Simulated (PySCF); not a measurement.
# NaCl (SMILES [Na][Cl]) at 6 levels

Aim: a comparison of 6 runs (B2PLYP/STO-6G, B3LYP/STO-6G, UPBE0/STO-6G, CISD/STO-6G, CCSD(T)/STO-6G, UCCSD(T)/STO-6G) of NaCl. The job is set up through a Python script.

The calculation is run with PySCF 2.14.0.

12 further runs of the same task are left out: 12 set aside as unsound or not needed.

**What is known from experiment.**

The values below come from reference works and describe the free NaCl monomer, not the rock-salt crystal. As compiled figures, they suit a general check of a calculation better than a fine test. The equilibrium bond length is given as 2.36 Å [7] and, for Na³⁵Cl, as 236.1 pm [5], which agree within rounding. The rotational constant is 0.218 cm⁻¹ [9], as expected for the ³⁵Cl species at that distance. For the stretching vibration, the reference works give 366 cm⁻¹ [11] and, for Na³⁵Cl, 364.6 cm⁻¹ [5] and 380 cm⁻¹ [10]. The last is an old, rough figure and lies well above the usual harmonic wavenumber of about 365 cm⁻¹. The 364.6 cm⁻¹ value is labelled a fundamental [5], but it matches the harmonic constant; anharmonicity puts the true fundamental some 3 to 4 cm⁻¹ lower. It is therefore best compared with a calculated harmonic wavenumber.

The dipole moment is listed as 8.97 D [7], 9.00 D [8] and, for Na³⁵Cl, 30.05 × 10⁻³⁰ C m [5]; the last is equivalent to about 9.0 D. Bond energies depend on the dissociation limit chosen. Measured from the potential minimum, separation into Na⁺ and Cl⁻ takes 5.750 eV [4], whereas separation of Na³⁵Cl into neutral atoms takes 406 kJ/mol [5], or about 4.2 eV. The gap of about 1.5 eV is the ionisation energy of sodium less the electron affinity of chlorine, so the two figures are consistent. An experimental bond energy of 98 kcal/mol [6], about 410 kJ/mol, also fits the neutral limit. The first ionisation energy of the monomer is 8.92 ± 0.06 eV [1]. Its electron affinity is given as 0.727 ± 0.01 eV [2] and as 0.66 eV [3]; the lower figure is an older one, and the higher is to be preferred.

Sources

[1] a printed reference work, on gas-phase ionization energies and ion thermochemistry of chlorine compounds
[2] a printed reference work, on electron affinities of molecules and radicals
[3] a printed reference work, on molecular dipole moments, polarizabilities and electron affinities
[4] a printed reference work, on ionic bond model for alkali halide molecules
[5] a printed reference work, on ionic bonding in gas-phase alkali halide molecules
[6] a printed reference work, on polar covalence and bond energies of gaseous halides
[7] a printed reference work, on thermodynamic properties and molecular dipole moments tables
[8] a printed reference work, on bond lengths and dipole moments of small molecules
[9] a printed reference work, on rotational energy levels and spectroscopy of linear molecules
[10] a printed reference work, on molecular spectroscopy data for small molecules
[11] a printed reference work, on vibrational frequencies versus valence and coordination number

The runs below aren't set against these values.

## (1) The system as given

The species is NaCl (2 atoms), meant as a singlet with charge 0. As SMILES, `[Na][Cl]`. The Na1–Cl2 distance was set to 2.829 Å, away from the relaxed value.

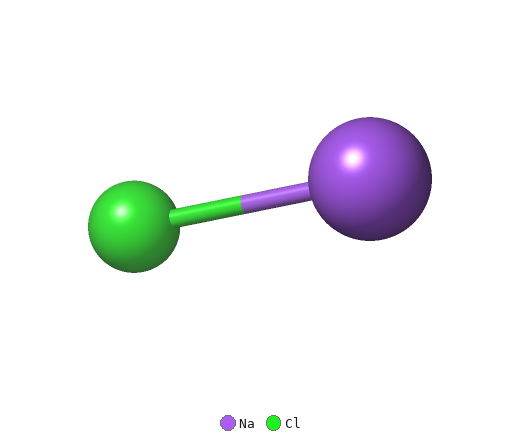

The structure, seen from a chosen angle (sodium purple, chlorine green).

## (2) The energy at B2PLYP/STO-6G (run 1)

File input.py:

```python
from pyscf import gto, dft, mp

mol = gto.Mole()
mol.atom = '''
Na    -1.391349     0.437763    -0.724605
Cl     1.019100    -0.364200     0.521000
'''
mol.max_memory = 1860
mol.charge = 0
mol.basis = 'sto-6g'
mol.verbose = 3
mol.spin = 0
mol.build()

mf = dft.RKS(mol, xc='0.53*HF + 0.47*B88, 0.73*LYP')
mf.grids.level = 5
mf.conv_tol = 1e-10
mf.kernel()
if not mf.converged:
    mf = mf.newton().run(mf.mo_coeff, mf.mo_occ)

pt = mp.MP2(mf, frozen=6).run()
e_tot = mf.e_tot + 0.27 * pt.e_corr
print('PT2 part  %.8f' % (0.27 * pt.e_corr))
print('E = %.10f Eh' % e_tot)
```

Run with:

```
$ OMP_NUM_THREADS=1 python input.py
```

The program printed:

```text
converged SCF energy = -620.003887432519
E(RMP2) = -620.053925617127  E_corr = -0.0500381846077505
E(SCS-RMP2) = -620.052263719621  E_corr = -0.0483762871012802
PT2 part  -0.01351031
E = -620.0173977424 Eh
```

Wall time 2 s (1 thread of Arm Neoverse V1, shared host); peak memory 0.17 GiB.

## (3) A single-point energy at B3LYP/STO-6G (run 2)

File run.py:

```python
from pyscf import gto, dft

mol = gto.Mole()
mol.atom = 'Na -1.391349 0.437763 -0.724605; Cl 1.019100 -0.364200 0.521000'
mol.basis = 'sto-6g'
mol.max_memory = 1860
mol.verbose = 3
mol.build()

mf = dft.RKS(mol)
mf.xc = 'b3lyp'
mf.grids.level = 5
mf.conv_tol = 1e-10
mf.kernel()
if not mf.converged:
    mf = mf.newton().run(mf.mo_coeff, mf.mo_occ)

e_final = mf.e_tot
print('E(%s) = %.9f' % ('B3LYP', e_final))
```

Run with:

```
$ OMP_NUM_THREADS=1 python run.py
```

The program printed:

```text
converged SCF energy = -620.287874198051
E(B3LYP) = -620.287874198
```

Run time: 1.9 s. Hardware: 1 thread of Arm Neoverse V1, shared host; peak memory 0.17 GiB.

Runs 3 to 4 aren't shown in full; the table further down has their settings and results.

## (4) A single-point energy at CCSD(T)/STO-6G (run 5)

File start.xyz:

```xyz
2
ClNa
Na    -1.391349     0.437763    -0.724605
Cl     1.019100    -0.364200     0.521000
```

File calc.py:

```python
from pyscf import gto, cc

molecule = gto.Mole()
molecule.atom = 'start.xyz'
molecule.basis = 'sto-6g'
molecule.verbose = 3
molecule.spin = 0
molecule.max_memory = 1860
molecule.build()

myscf = molecule.RHF()
myscf.conv_tol = 1e-10
myscf.kernel()
if not myscf.converged:
    myscf = myscf.newton().run(myscf.mo_coeff, myscf.mo_occ)

mycc = cc.CCSD(myscf, frozen=6)
mycc.kernel()
e_t = mycc.ccsd_t()
e_tot = mycc.e_tot + e_t
print('E(%s) = %.9f' % ('CCSD(T)', e_tot))
```

Run with:

```
$ OMP_NUM_THREADS=1 python calc.py
```

The program printed:

```text
converged SCF energy = -619.263392630916
E(CCSD) = -619.304253502333  E_corr = -0.04086087141692077
CCSD(T) correction = -0.00171164090831597
E(CCSD(T)) = -619.305965143
```

Wall time 1.1 s (1 thread of Arm Neoverse V1, shared host); peak memory 0.12 GiB.

## (5) The energy at UCCSD(T)/STO-6G (run 6)

File input.py:

```python
from pyscf import gto, scf, cc

mol = gto.M(
    atom='Na -1.391349 0.437763 -0.724605; Cl 1.019100 -0.364200 0.521000',
    verbose=3,
    max_memory=1860,
    basis='sto-6g',
)

myscf = scf.UHF(mol)
myscf.conv_tol = 1e-10
myscf.kernel()
if not myscf.converged:
    myscf = myscf.newton().run(myscf.mo_coeff, myscf.mo_occ)
for _ in range(3):
    mo, _, stable, _ = myscf.stability(return_status=True)
    if stable:
        break
    myscf.kernel(myscf.make_rdm1(mo, myscf.mo_occ))

mycc = cc.CCSD(myscf, frozen=6)
mycc.kernel()
e_t = mycc.ccsd_t()
e_final = mycc.e_tot + e_t
print('Final energy', e_final)
```

Run with:

```
$ OMP_NUM_THREADS=1 python input.py
```

The program printed:

```text
converged SCF energy = -619.263392630916  <S^2> = 5.6843419e-14  2S+1 = 1
<class 'pyscf.scf.uhf.UHF'> wavefunction is stable in the internal stability analysis
E(UCCSD) = -619.3042535011783  E_corr = -0.04086087026226515
UCCSD(T) correction = -0.0017116412516298
Final energy -619.30596514243
```

It took 1.1 s on 1 thread of Arm Neoverse V1, shared host; peak memory 0.12 GiB.

## (6) Overview of the runs

```csv
run,level,frozen core orbitals,follow instability,energy (Eh),dipole moment (D) of the reference,HOMO energy (eV),LUMO energy (eV),wall time
1,B2PLYP/STO-6G,6,–,-620.017398,12.06,-2.05,6.19,2 s
2,B3LYP/STO-6G,–,–,-620.287874,11.56,-0.59,4.32,1.9 s
3,UPBE0/STO-6G,–,yes,-620.057476,11.81,-0.81,4.93,4.5 s
4,CISD/STO-6G,6,–,-619.304069,12.52,-4.21,9.25,0.85 s
5,CCSD(T)/STO-6G,6,–,-619.305965,12.52,-4.21,9.25,1.1 s
6,UCCSD(T)/STO-6G,6,yes,-619.305965,12.52,-4.21,9.25,1.1 s
```

## (7) What came out

```
                                          quantity          value
                               run 6: total energy  -619.30597 Eh
       run 6: dipole moment (Hartree–Fock density)        12.52 D
        run 6: HOMO energy (Hartree–Fock orbitals)       -4.21 eV
        run 6: LUMO energy (Hartree–Fock orbitals)        9.25 eV
      run 6: HOMO–LUMO gap (Hartree–Fock orbitals)       13.46 eV
run 6: correlation energy (6 core orbitals frozen)      -42.6 mEh
                             run 6: (T) correction      -1.71 mEh
                              run 6: T1 diagnostic          0.005
```

What this shows: Over runs 1, 2, 3 the dipole moment (its size) runs from 11.56 D (B3LYP/STO-6G) to 12.06 D (B2PLYP/STO-6G). A double hybrid's value is that of its SCF part. Over runs 1, 2, 3 the HOMO–LUMO gap runs from 4.91 eV (B3LYP/STO-6G) to 8.25 eV (B2PLYP/STO-6G). Totals of different functionals can't be ranked against each other. In runs 1, 2, 3, 4, 5, 6 the basis is minimal, so the values are rough. All runs together took 11 s, the longest 4.5 s.
